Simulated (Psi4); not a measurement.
**PF5 (pentafluorophosphorane): HF/3-21G**

What is the vertical ionisation energy of PF5 (pentafluorophosphorane) at HF/3-21G? 

The calculation is run with Psi4 1.11.

4 further runs of the same task are left out: 4 that didn't finish. Runs told in other sessions of the task aren't counted.

**Experimental background.**

Phosphorus pentafluoride is a trigonal bipyramidal molecule with two axial and three equatorial fluorine atoms; the values below are compiled ones for the gas. Gas electron diffraction gives P–F distances of $1.577\ \text{Å}$ for the axial bonds and $1.534\ \text{Å}$ for the equatorial bonds [6], a difference of $0.043\ \text{Å}$.

The vibrational fundamentals include $\nu_1 = 816\ \text{cm}^{-1}$ and $\nu_3 = 947\ \text{cm}^{-1}$ [1]. The average dipole polarizability in the ground state is $6.10 \times 10^{-24}\ \text{cm}^3$ [5]. Against a static calculation, vibrational averaging lengthens the diffraction distances slightly, anharmonicity lowers the stretching fundamentals by roughly 1%, and any vibrational part of the polarizability adds to the electronic part.

The $^{19}\text{F}$ NMR shift is $-72\ \text{ppm}$ relative to $\text{CFCl}_3$ [7]. Axial and equatorial fluorines exchange rapidly on the NMR timescale, so this shift is an average over both kinds of site.

For the standard enthalpy of formation of the gas from the elements, reference works give $-1594.4\ \text{kJ/mol}$ [4], $-1593\ \text{kJ/mol}$ [3] and an older value of $-1576.95\ \text{kJ/mol}$ [2]. The last is less negative than the first by $17.45\ \text{kJ/mol}$, which is close to the enthalpy difference between white and red phosphorus. The two figures may therefore refer to different forms of the element, and a calculated enthalpy should be compared with them only after the reference form has been matched.

Sources

[1] a printed reference work, on rotational constants, vibrational frequencies and rotation barriers of molecules
[2] a printed reference work, on standard thermochemical data of inorganic and organic substances
[3] a printed reference work, on group V pentafluorides as organic fluorinating agents
[4] a printed reference work, on standard thermochemical data of inorganic substances
[5] a printed reference work, on average electric dipole polarizabilities of molecules
[6] a printed reference work, on gas-phase molecular structures of inorganic molecules
[7] a printed reference work, on NMR chemical shifts and coupling constants of heteronuclei

This is context; the session makes no direct comparison.

**1. The structure to begin with**

PF5 has 6 atoms, charge 0, and is taken as a singlet. SMILES: `FP(F)(F)(F)F`. Geometry: relaxed at PBE0-D4/def2-TZVP.

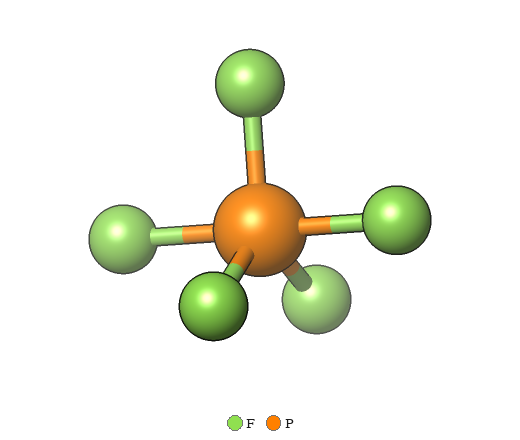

The structure, seen from a chosen angle (fluorine green, phosphorus orange).

**2. A single-point energy at HF/3-21G**

Contents of run.py:

```python
import psi4

psi4.set_memory('2200 MB')
psi4.set_num_threads(1)
psi4.core.set_output_file('run.log', False)

m = psi4.geometry("""
F
P 1 1.54191
F 2 1.541915 1 119.99946
F 2 1.578995 1 89.99987 3 -90.00021
F 2 1.541923 1 120.00074 4 -89.99978
F 2 1.578994 1 90.00013 4 -179.99964
units angstrom
symmetry c1
no_reorient
no_com
""")

options = {'basis': '3-21G', 'reference': 'rhf', 'puream': True, 'e_convergence': 1e-09, 'd_convergence': 1e-08, 'scf_type': 'pk'}
psi4.set_options(options)

energy_value, wavefunction = psi4.energy("scf", molecule=m, return_wfn=True)
print(f'total energy {energy_value:.8f} hartree = {energy_value * 27.211386:.5f} eV')
for k, v in sorted(psi4.core.scalar_variables().items()):
    print(f'{k:45s} {v:18.10f}')
```

The run is started by

```
python run.py
```

run.log, cut to the lines that bear on the results:

```text
[...]
  Running in c1 symmetry.
[...]
  Nuclear repulsion =  407.732984430392150
[...]
  Multiplicity = 1
[...]
  Nalpha       = 30
  Nbeta        = 30
[...]
    Number of basis functions: 58
[...]
   @RHF iter   1:  -833.42446782421712   -2.79661e-01   9.80372e-03 DIIS/ADIIS
[...]
   @RHF iter  10:  -833.57596880755909   -5.22959e-12   6.69466e-09 DIIS
[...]
    Orbital Energies [Eh]
    ---------------------
    Doubly Occupied:
       1A    -79.807052     2A    -26.265051     3A    -26.264530
       4A    -26.264527     5A    -26.206174     6A    -26.205099
       7A     -7.833720     8A     -5.723861     9A     -5.723861
      10A     -5.721795    11A     -1.786309    12A     -1.707221
      13A     -1.707216    14A     -1.662164    15A     -1.619860
      16A     -0.979991    17A     -0.854596    18A     -0.854595
      19A     -0.847586    20A     -0.778052    21A     -0.778050
      22A     -0.741960    23A     -0.741959    24A     -0.723251
      25A     -0.691518    26A     -0.678266    27A     -0.678265
      28A     -0.662196    29A     -0.658314    30A     -0.658313
[...]
  @RHF Final Energy:  -833.57596880755909
   => Energetics <=
    Nuclear Repulsion Energy =            407.7329844303921504
    One-Electron Energy =               -1970.9672058327175819
    Two-Electron Energy =                 729.6582525947662816
    Total Energy =                       -833.5759688075590930
[...]
 Multipole Moments:
 ------------------------------------------------------------------------------------
     Multipole            Electronic (a.u.)      Nuclear  (a.u.)        Total (a.u.)
 ------------------------------------------------------------------------------------
 L = 1.  Multiply by 2.5417464519 to convert [e a0] to [Debye]
 Dipole X            :          0.0000014            0.0000001            0.0000015
 Dipole Y            :         -0.0000017            0.0000000           -0.0000017
 Dipole Z            :         -0.0000131           -0.0000013           -0.0000144
 Magnitude           :                                                    0.0000145
[...]
```

On the terminal:

```text
total energy -833.57596881 hartree = -22682.75745 eV
CURRENT ENERGY                                   -833.5759688076
CURRENT REFERENCE ENERGY                         -833.5759688076
DD SOLVATION ENERGY                                 0.0000000000
HF KINETIC ENERGY                                 831.4760559840
HF POTENTIAL ENERGY                             -1665.0520247915
HF TOTAL ENERGY                                  -833.5759688076
HF VIRIAL RATIO                                     2.0025255241
NUCLEAR REPULSION ENERGY                          407.7329844304
ONE-ELECTRON ENERGY                             -1970.9672058327
PCM POLARIZATION ENERGY                             0.0000000000
PE ENERGY                                           0.0000000000
SCF ITERATION ENERGY                             -833.5759688076
SCF ITERATIONS                                     10.0000000000
SCF TOTAL ENERGY                                 -833.5759688076
TWO-ELECTRON ENERGY                               729.6582525948
```

Run time: 2 s. Hardware: 1 thread of Intel Xeon Platinum 8259CL at 2.50GHz (Skylake/Cascade Lake), shared host; peak memory 0.2 GiB.

**3. The doublet cation at the same level**

Contents of f5p_ase.py:

```python
import numpy as np
from ase.calculators.psi4 import Psi4
from ase import Atoms

mol = Atoms(['F', 'P', 'F', 'F', 'F', 'F'], positions=[
    [-0.029730, -1.188600, 0.981750],
    [0.000000, 0.000000, 0.000000],
    [-1.313890, 0.531260, -0.607420],
    [0.153700, -1.003060, -1.209740],
    [1.343610, 0.657350, -0.374340],
    [-0.153690, 1.003060, 1.209740],
])
calc = Psi4(atoms=mol, method='scf', basis='3-21G', memory='2200MB', num_threads=1, charge=1, multiplicity=2, label='f5p', reference='uhf')
calc.psi4.set_options({'puream': True, 'e_convergence': 1e-09, 'd_convergence': 1e-08, 'scf_type': 'pk', 'maxiter': 100})
mol.calc = calc

print(f'energy: {mol.get_potential_energy():.6f} eV')
```

The run is started by

```
python f5p_ase.py
```

f5p.dat:

```text
[...]
  Running in c1 symmetry.
[...]
  Nuclear repulsion =  407.732982452715078
[...]
  Multiplicity = 2
[...]
  Nalpha       = 30
  Nbeta        = 29
[...]
    Number of basis functions: 58
[...]
   @UHF iter   1:  -832.79954891452599    3.45258e-01   8.39082e-03 ADIIS/DIIS
[...]
   @UHF iter  62:  -832.96308106963079   -3.68345e-11   7.42073e-09 DIIS
[...]
   @S^2 Observed:                7.764271829E-01
[...]
    Orbital Energies [Eh]
    ---------------------
    Alpha Occupied:
       1A    -80.106910     2A    -26.645404     3A    -26.644344
       4A    -26.573540     5A    -26.539620     6A    -26.539283
       7A     -8.136621     8A     -6.026172     9A     -6.025457
      10A     -6.025248    11A     -2.123578    12A     -2.073750
      13A     -1.996801    14A     -1.973110    15A     -1.967415
      16A     -1.290236    17A     -1.203398    18A     -1.180395
      19A     -1.159066    20A     -1.149726    21A     -1.113231
      22A     -1.061267    23A     -1.040102    24A     -1.020505
      25A     -1.011115    26A     -1.005436    27A     -0.996634
      28A     -0.989492    29A     -0.983993    30A     -0.980042
    Alpha Virtual:
[...]
  @UHF Final Energy:  -832.96308106963079
   => Energetics <=
    Nuclear Repulsion Energy =            407.7329824527150777
    One-Electron Energy =               -1952.1694154303327196
    Two-Electron Energy =                 711.4733519079868529
    Total Energy =                       -832.9630810696307890
  UHF NO Occupations:
  HONO-2 :   28  A 1.9994734
  HONO-1 :   29  A 1.9879690
  HONO-0 :   30  A 1.0000000
  LUNO+0 :   31  A 0.0120310
  LUNO+1 :   32  A 0.0005266
[...]
 Multipole Moments:
 ------------------------------------------------------------------------------------
     Multipole            Electronic (a.u.)      Nuclear  (a.u.)        Total (a.u.)
 ------------------------------------------------------------------------------------
 L = 1.  Multiply by 2.5417464519 to convert [e a0] to [Debye]
 Dipole X            :          0.0892558           -0.0000000            0.0892558
 Dipole Y            :          0.0436414           -0.0000009            0.0436404
 Dipole Z            :         -0.0248390            0.0000009           -0.0248381
 Magnitude           :                                                    0.1024110
[...]
```

Standard output:

```text
energy: -22666.079943 eV
```

Run time: 3 s. Hardware: 1 thread of Intel Xeon Platinum 8259CL at 2.50GHz (Skylake/Cascade Lake), shared host; peak memory 0.21 GiB.

**4. What came out**

Level: HF/3-21G.

```
                                          quantity          value
                         singlet PF5: total energy  -833.57597 Eh
                        singlet PF5: dipole moment         0.00 D
                          singlet PF5: HOMO energy      -17.91 eV
                          singlet PF5: LUMO energy        5.16 eV
                        singlet PF5: HOMO–LUMO gap       23.08 eV
                      doublet cation: total energy  -832.96308 Eh
doublet cation: HOMO energy (highest over α and β)      -20.73 eV
 doublet cation: LUMO energy (lowest over α and β)      -15.27 eV
                              doublet cation: ⟨S²⟩          0.776
vertical ionisation energy (to the doublet cation)      16.678 eV
```

In words: Removing an electron at fixed nuclei costs 16.68 eV (385 kcal/mol). −ε(HOMO) before ionisation, 17.91 eV, is 1.24 eV above this ionisation energy.
